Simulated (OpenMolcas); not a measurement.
**SiH3 (silyl radical): a chain of runs**

Aim: the energy (ROHF/6-31G), then a single-point energy (FCI/6-31G) of SiH3 (silyl radical). 

Program for the calculation: OpenMolcas 26.06.

**What is known from experiment.**

The silyl radical is a pyramid of $C_{3v}$ symmetry with three Si–H bonds and an unpaired electron in a silicon orbital of mixed 3s and 3p character; the values below are compiled ones from reference works. The 3p part of that orbital appears in ESR of the radical isolated in krypton, where the $^{29}\mathrm{Si}$ anisotropic coupling constant $B$ has a magnitude of $24$ G [5]. The isotropic $^{1}\mathrm{H}$ coupling of the matrix-trapped radical is $8.1$ G [6]. In krypton the radical rotates, and the observed $g_\perp = 2.005$ and $g_\parallel = 2.007$ [5] are motional averages, not the principal values of a fixed molecule.

The pyramid inverts through a planar form, and its umbrella mode $\nu_2$ ($A_1$) lies at $727.9\ \mathrm{cm^{-1}}$ in the gas [4]. This is an anharmonic interval in a double-well potential, so a harmonic frequency computed at the pyramidal minimum should lie above it.

For the energy of the bonds, the enthalpy of formation of the gas at $298$ K is given as $205.4 \pm 13$ kJ/mol [1] and as $200.4 \pm 2.5$ kJ/mol [2], which agree within their uncertainties. The $\mathrm{H_2Si{-}H}$ dissociation energy is listed as $268$ kJ/mol [3], which is low against the usual value of about $290$ kJ/mol and is doubtful as a benchmark. Adding an electron to the half-filled orbital releases $1.406$ eV, the electron affinity [3].

Sources

[1] a printed reference work, on heats of formation of free radicals
[2] a printed reference work, on enthalpies of formation of free radicals
[3] a printed reference work, on structure and properties of AH3 type molecules
[4] a printed reference work, on vibrational frequencies of pyramidal XH3 molecules
[5] a printed reference work, on ESR of matrix-isolated Group IV hydride radicals
[6] a printed reference work, on EPR hyperfine couplings of small inorganic radicals

This is context; the session makes no direct comparison.

## (1) The system as given

The species is SiH3 (4 atoms), meant as a doublet with charge 0. As SMILES, `[SiH3]`. The Si1–H4 distance was set to 2.601 Å, away from the relaxed value. At this shape a bond of the SMILES string is far longer than usual.

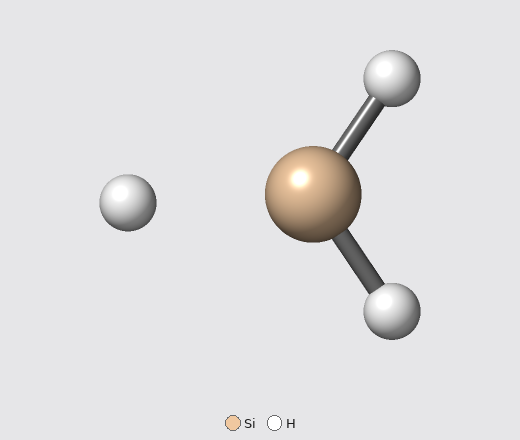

Viewed from a chosen angle; silicon light orange, hydrogen white.

## (2) A single-point energy at ROHF/6-31G (run 1)

step1.input

```
&gateway
baslib=$CurrDir
coord
4
bohr
Si     1.86288823    -1.17073258     0.90320216
H      2.36436486     0.13733585     3.33703713
H      0.88435025    -3.76863357     1.32680317
H     -1.18842986     1.44233346    -1.92750175
basis=6-31G
group=NoSym
&seward
&scf
uhf
spin=2
prorbitals=1 1
&rasscf
fileorb=$Project.UnaOrb
spin=2
nactel=1 0 0
inactive=8
ras2=1
outorbitals=Canonical
orblisting=Nothing
```

The basis set 6-31G is read from a file made from the Basis Set Exchange's data (not shown).

Command:

```console
export MOLCAS_MEM=1860
pymolcas step1.input > step1.log
```

Standard output, shortened:

```text
--- Start Module: gateway ---
[...]
--- Stop Module: gateway /rc=_RC_ALL_IS_WELL_ ---
[...]
      Basis functions           19
[...]
--- Start Module: scf ---
[...]
       Convergence after  22 Iterations
[...]
::    Total SCF energy                               -290.4749241043
[...]
      Total spin, S                                     0.7065149076
[...]
--- Stop Module: scf /rc=_RC_ALL_IS_WELL_ ---
--- Start Module: rasscf ---
[...]
      Number of active orbitals                  1
[...]
      Spin quantum number                      0.5
[...]
      Active orbitals                            1
[...]
      Number of CSFs                             1
[...]
      Number of root(s) required                 1
[...]
      Convergence after 24 iterations
[...]
      printout of CI-coefficients larger than  0.05 for root  1
      energy=    -290.455239
      conf/sym  1     Coeff  Weight
             1  u   1.00000 1.00000
      Natural orbitals and occupation numbers for root  1
      sym 1:   1.000000
      ************************************************************************************************************************
      *                                                    Final results                                                     *
[...]
::    RASSCF root number  1 Total energy:   -290.45523876
[...]
      Total electronic charge=   17.000000
      Total            charge=   -0.000000
[...]
      Dipole Moment (debye):
      Origin of the operator (angstrom)=    0.9251   -0.5968    0.4784
                   X= -2.9861E-01               Y= -5.8079E-01               Z=  1.3483E+00           Total=  1.4982E+00
      Quadrupole Moment (debye*angstrom):
[...]
--- Stop Module: rasscf /rc=_RC_ALL_IS_WELL_ ---
[...]
```

Wall time 3 s (1 thread of Arm Neoverse V1, shared host); peak memory 0.37 GiB.

## (3) A single-point energy at FCI/6-31G (run 2)

step2.input

```
* H3Si full CI

&gateway
  baslib=$CurrDir
  coord
  4
  bohr
  Si     1.86288823    -1.17073258     0.90320216
  H      2.36436486     0.13733585     3.33703713
  H      0.88435025    -3.76863357     1.32680317
  H     -1.18842986     1.44233346    -1.92750175
  basis=6-31G
  group=NoSym

&seward

&rasscf
  fileorb=$CurrDir/step1.RasOrb
  spin=2
  nactel=7 0 0
  inactive=5
  ras2=14
  ciroot=3 3 1
  orblisting=Nothing
  orbappear=Compact
  cionly
```

The basis set 6-31G is read from a file made from the Basis Set Exchange's data (not shown).

Command:

```console
export MOLCAS_MEM=1860
pymolcas step2.input > step2.log
```

Standard output, shortened:

```text
--- Start Module: gateway ---
[...]
--- Stop Module: gateway /rc=_RC_ALL_IS_WELL_ ---
--- Start Module: seward ---
[...]
      Basis functions           19
--- Stop Module: seward /rc=_RC_ALL_IS_WELL_ ---
--- Start Module: rasscf ---
[...]
      Number of active orbitals                 14
[...]
      Spin quantum number                      0.5
[...]
      Active orbitals                           14
[...]
      Number of CSFs                        182182
[...]
      Number of root(s) required                 3
[...]
      printout of CI-coefficients larger than  0.05 for root  1
      energy=    -290.550752
      conf/sym  11111111111111     Coeff  Weight
             1  222u0000000000  -0.58923 0.34719
             2  22u20000000000   0.33305 0.11092
             5  2220u000000000   0.29031 0.08428
             6  22udu000000000  -0.52796 0.27875
            15  22uud000000000  -0.31813 0.10121
            24  220u2000000000  -0.08028 0.00644
[...]
      Natural orbitals and occupation numbers for root  1
      sym 1:   1.971982   1.960032   1.758779   0.999551   0.232092   0.026314   0.030370   0.004067   0.004785   0.005736
               0.003352   0.000437   0.001212   0.001291
      Natural orbitals and occupation numbers for root  2
      sym 1:   1.970452   1.962153   1.666068   0.999518   0.315991   0.031226   0.031302   0.004333   0.004820   0.003074
               0.007997   0.000166   0.001126   0.001774
      Natural orbitals and occupation numbers for root  3
      sym 1:   1.966517   1.953864   1.258962   0.989134   0.742788   0.026207   0.036126   0.004567   0.004754   0.007448
               0.006608   0.000891   0.001299   0.000835
[...]
::    RASSCF root number  1 Total energy:   -290.55075225
::    RASSCF root number  2 Total energy:   -290.50324419
::    RASSCF root number  3 Total energy:   -290.45767895
[...]
      Total electronic charge=   17.000000
      Total            charge=   -0.000000
[...]
      Dipole Moment (debye):
      Origin of the operator (angstrom)=    0.9251   -0.5968    0.4784
                   X= -3.1936E-02               Y= -1.2856E-01               Z=  2.7330E-01           Total=  3.0371E-01
      Quadrupole Moment (debye*angstrom):
[...]
--- Stop Module: rasscf /rc=_RC_ALL_IS_WELL_ ---
[...]
```

Wall time 12 s (1 thread of Arm Neoverse V1, shared host); peak memory 0.37 GiB.

The roots found:

| excited state | energy (eV) |
| --- | --- |
| 1 | 1.293 |
| 2 | 2.533 |

## (4) Summary of results

```
                                                           quantity          value
                                    run 1, ROHF/6-31G: total energy  -290.45524 Eh
                                   run 1, ROHF/6-31G: dipole moment         1.50 D
                                     run 2, FCI/6-31G: total energy  -290.55075 Eh
run 2, FCI/6-31G: lowest excitation energy within this active space        1.29 eV
```
